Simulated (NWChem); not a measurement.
# NaLi (SMILES [Li][Na]): SVWN5/aug-cc-pVDZ

What is the vertical ionisation energy of NaLi at SVWN5/aug-cc-pVDZ? 

Program for the calculation: NWChem 7.3.0.

3 further runs of the same task are left out: 1 that didn't finish, 2 set aside as unsound or not needed.

**Experimental background.**

LiNa, the free gas-phase molecule: measured properties

Q: How long is the bond?
A: A compiled Li–Na distance is 2.885 Å [7]. Another reference work gives rₑ = 2.81 Å for the X ¹Σ⁺ ground state [6], an old value that is too short beside the usual 2.89 Å. Its rotational constant, Bₑ = 0.396 cm⁻¹ [6], corresponds to the same short bond and is likewise doubtful; the usual value is near 0.376 cm⁻¹.

Q: What is the vibrational frequency?
A: The compiled spectroscopic ωₑ of the ground state is 257.0 cm⁻¹ [6]. This is already a harmonic constant, so it can be set beside a calculated harmonic frequency without an anharmonic correction.

Q: How strongly is the molecule bound?
A: Compiled energies for dissociation are 0.91 eV [2][3] and 86.6 ± 6.3 kJ/mol [4], which agree within the stated uncertainty. The 0.91 eV figure is an older one, slightly above the modern zero-kelvin value. Zero-point energy puts a zero-kelvin dissociation energy about 0.016 eV below the calculated well depth; at room temperature, to which the value in [2] refers, thermal terms of about 0.03 eV act the other way.

Q: What energy is needed to ionise it?
A: The compiled first ionisation energy is 5.05 ± 0.04 eV [1].

Q: What are its electric properties?
A: The compiled dipole moment is 0.463 D [5]. The average ground-state polarizability is 40 × 10⁻²⁴ cm³ [8], an old value better suited to a general check than to a fine test.

Sources

[1] a printed reference work, on gas-phase ionization energies and ion heats of formation
[2] a printed reference work, on covalent bonding in s-state diatomic molecules
[3] a printed reference work, on covalent bonding in simple diatomic molecules
[4] a printed reference work, on dissociation energies of small intermetallic molecules
[5] a printed reference work, on electric dipole moments of small molecules
[6] a printed reference work, on spectroscopic constants of diatomic molecules
[7] a printed reference work, on bond lengths in diatomic and molecular halides and metals
[8] a printed reference work, on average electric dipole polarizabilities of molecules

The runs below aren't set against these values.

## Step 1: The structure to begin with

NaLi: 2 atoms, total charge 0, spin state singlet. SMILES: `[Li][Na]`. Geometry: the measured bond length.

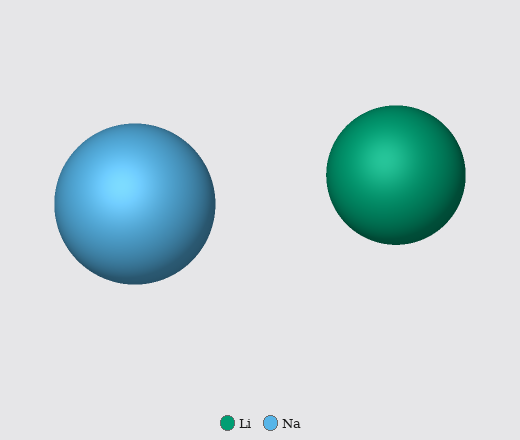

Viewed from a chosen angle; lithium teal, sodium blue.

## Step 2: The energy at SVWN5/aug-cc-pVDZ

work.nw

```
start work
memory stack 880 mb heap 220 mb global 1100 mb
charge 0

geometry noautosym nocenter noautoz
  Li    0.000000    0.000000    0.000000
  Na    0.000000    0.000000    2.810000
end

basis "ao basis" spherical bse
  * library aug-cc-pVDZ
end

dft
  xc slater vwn_5
  grid xcoarse
  convergence energy 1e-08
  maxiter 100
  mulliken
  noprint "final vectors analysis"
end

task dft energy
```

On the command line:

```bash
$ nwchem work.nw > work.out
```

Output:

```text
[...]
          Wavefunction type:  closed shell.
          No. of atoms     :     2
          No. of electrons :    14
[...]
          Charge           :     0
          Spin multiplicity:     1
[...]
          AO basis - number of functions:    50
[...]
              XC Information
              --------------
                        Slater Exchange Functional  1.000 local
                      VWN V Correlation Functional  1.000 local
[...]
 d= 0,ls=0.0,diis     1   -168.7994298728 -1.75D+02  1.38D-02  3.08D-02     1.3
[...]
 d= 0,ls=0.0,diis     8   -168.8046199757 -1.68D-11  9.78D-07  1.76D-10     5.6
         Total DFT energy =     -168.804619975748
      One electron energy =     -250.163292557477
           Coulomb energy =       90.424722726387
    Exchange-Corr. energy =      -15.280587232555
 Nuclear repulsion energy =        6.214537087897
[...]
      Total Density - Mulliken Population Analysis
     ---------------------------------------------
    Atom       Charge   Shell Charges
 -----------   ------   -------------------------------------------------------
    1 Li   3     3.33   2.01  0.51  0.64  0.02  0.08  0.05  0.00  0.01  0.01
    2 Na  11    10.67   2.00  2.01  0.61  0.06  0.00  6.02 -0.01 -0.02  0.00  0.00 -0.00
[...]
```

Run time: 6.6 s. Hardware: 1 thread of Intel Xeon Platinum 8259CL at 2.50GHz (Skylake/Cascade Lake), shared host; peak memory 0.1 GiB.

## Step 3: The doublet cation at the same level

work.nw

```
echo
start work
memory total 2200 mb
charge 1
geometry units au noautosym nocenter noautoz
  Li   0.00000000   0.00000000   0.00000000
  Na   0.00000000   0.00000000   5.31013041
end
basis "ao basis" spherical bse
  Li library aug-cc-pVDZ
  Na library aug-cc-pVDZ
end
dft
  xc slater vwn_5
  mult 2
  grid xcoarse
  convergence energy 1e-08
  maxiter 100
  mulliken
  noprint "final vectors analysis"
end
task dft energy
```

On the command line:

```bash
$ nwchem work.nw > work.out
```

Output:

```text
[...]
          Wavefunction type:  spin polarized.
          No. of atoms     :     2
          No. of electrons :    13
[...]
          Charge           :     1
          Spin multiplicity:     2
[...]
          AO basis - number of functions:    50
[...]
              XC Information
              --------------
                        Slater Exchange Functional  1.000 local
                      VWN V Correlation Functional  1.000 local
[...]
 d= 0,ls=0.0,diis     1   -168.5784621497 -1.75D+02  1.72D-02  3.80D-02     1.3
[...]
 d= 0,ls=0.0,diis     6   -168.6090780614 -3.41D-10  9.28D-08  5.09D-13     4.4
[...]
         Total DFT energy =     -168.609078061388
      One electron energy =     -247.137042709516
           Coulomb energy =       87.465768937306
    Exchange-Corr. energy =      -15.152340929908
 Nuclear repulsion energy =        6.214536640730
[...]
      Total Density - Mulliken Population Analysis
     ---------------------------------------------
    Atom       Charge   Shell Charges
 -----------   ------   -------------------------------------------------------
    1 Li   3     2.71   2.01  0.31  0.19 -0.01  0.17  0.03  0.00  0.01  0.01
    2 Na  11    10.29   2.00  2.01  0.33 -0.11  0.01  6.01  0.04 -0.02  0.00  0.01  0.00
[...]
      <S2> =      0.7500 (Exact =     0.7500)
[...]
```

Run time: 5.1 s. Hardware: 1 thread of Intel Xeon Platinum 8259CL at 2.50GHz (Skylake/Cascade Lake), shared host; peak memory 0.1 GiB.

## Step 4: Outcome

At SVWN5/aug-cc-pVDZ:

| quantity | value |
| --- | --- |
| singlet NaLi: total energy | -168.80462 Eh |
| singlet NaLi: dipole moment | 0.23 D |
| doublet cation: total energy | -168.60908 Eh |
| doublet cation: ⟨S²⟩ | 0.750 |
| vertical ionisation energy (to the doublet cation) | 5.321 eV |

In words: The vertical ionisation energy comes to 5.32 eV (123 kcal/mol).
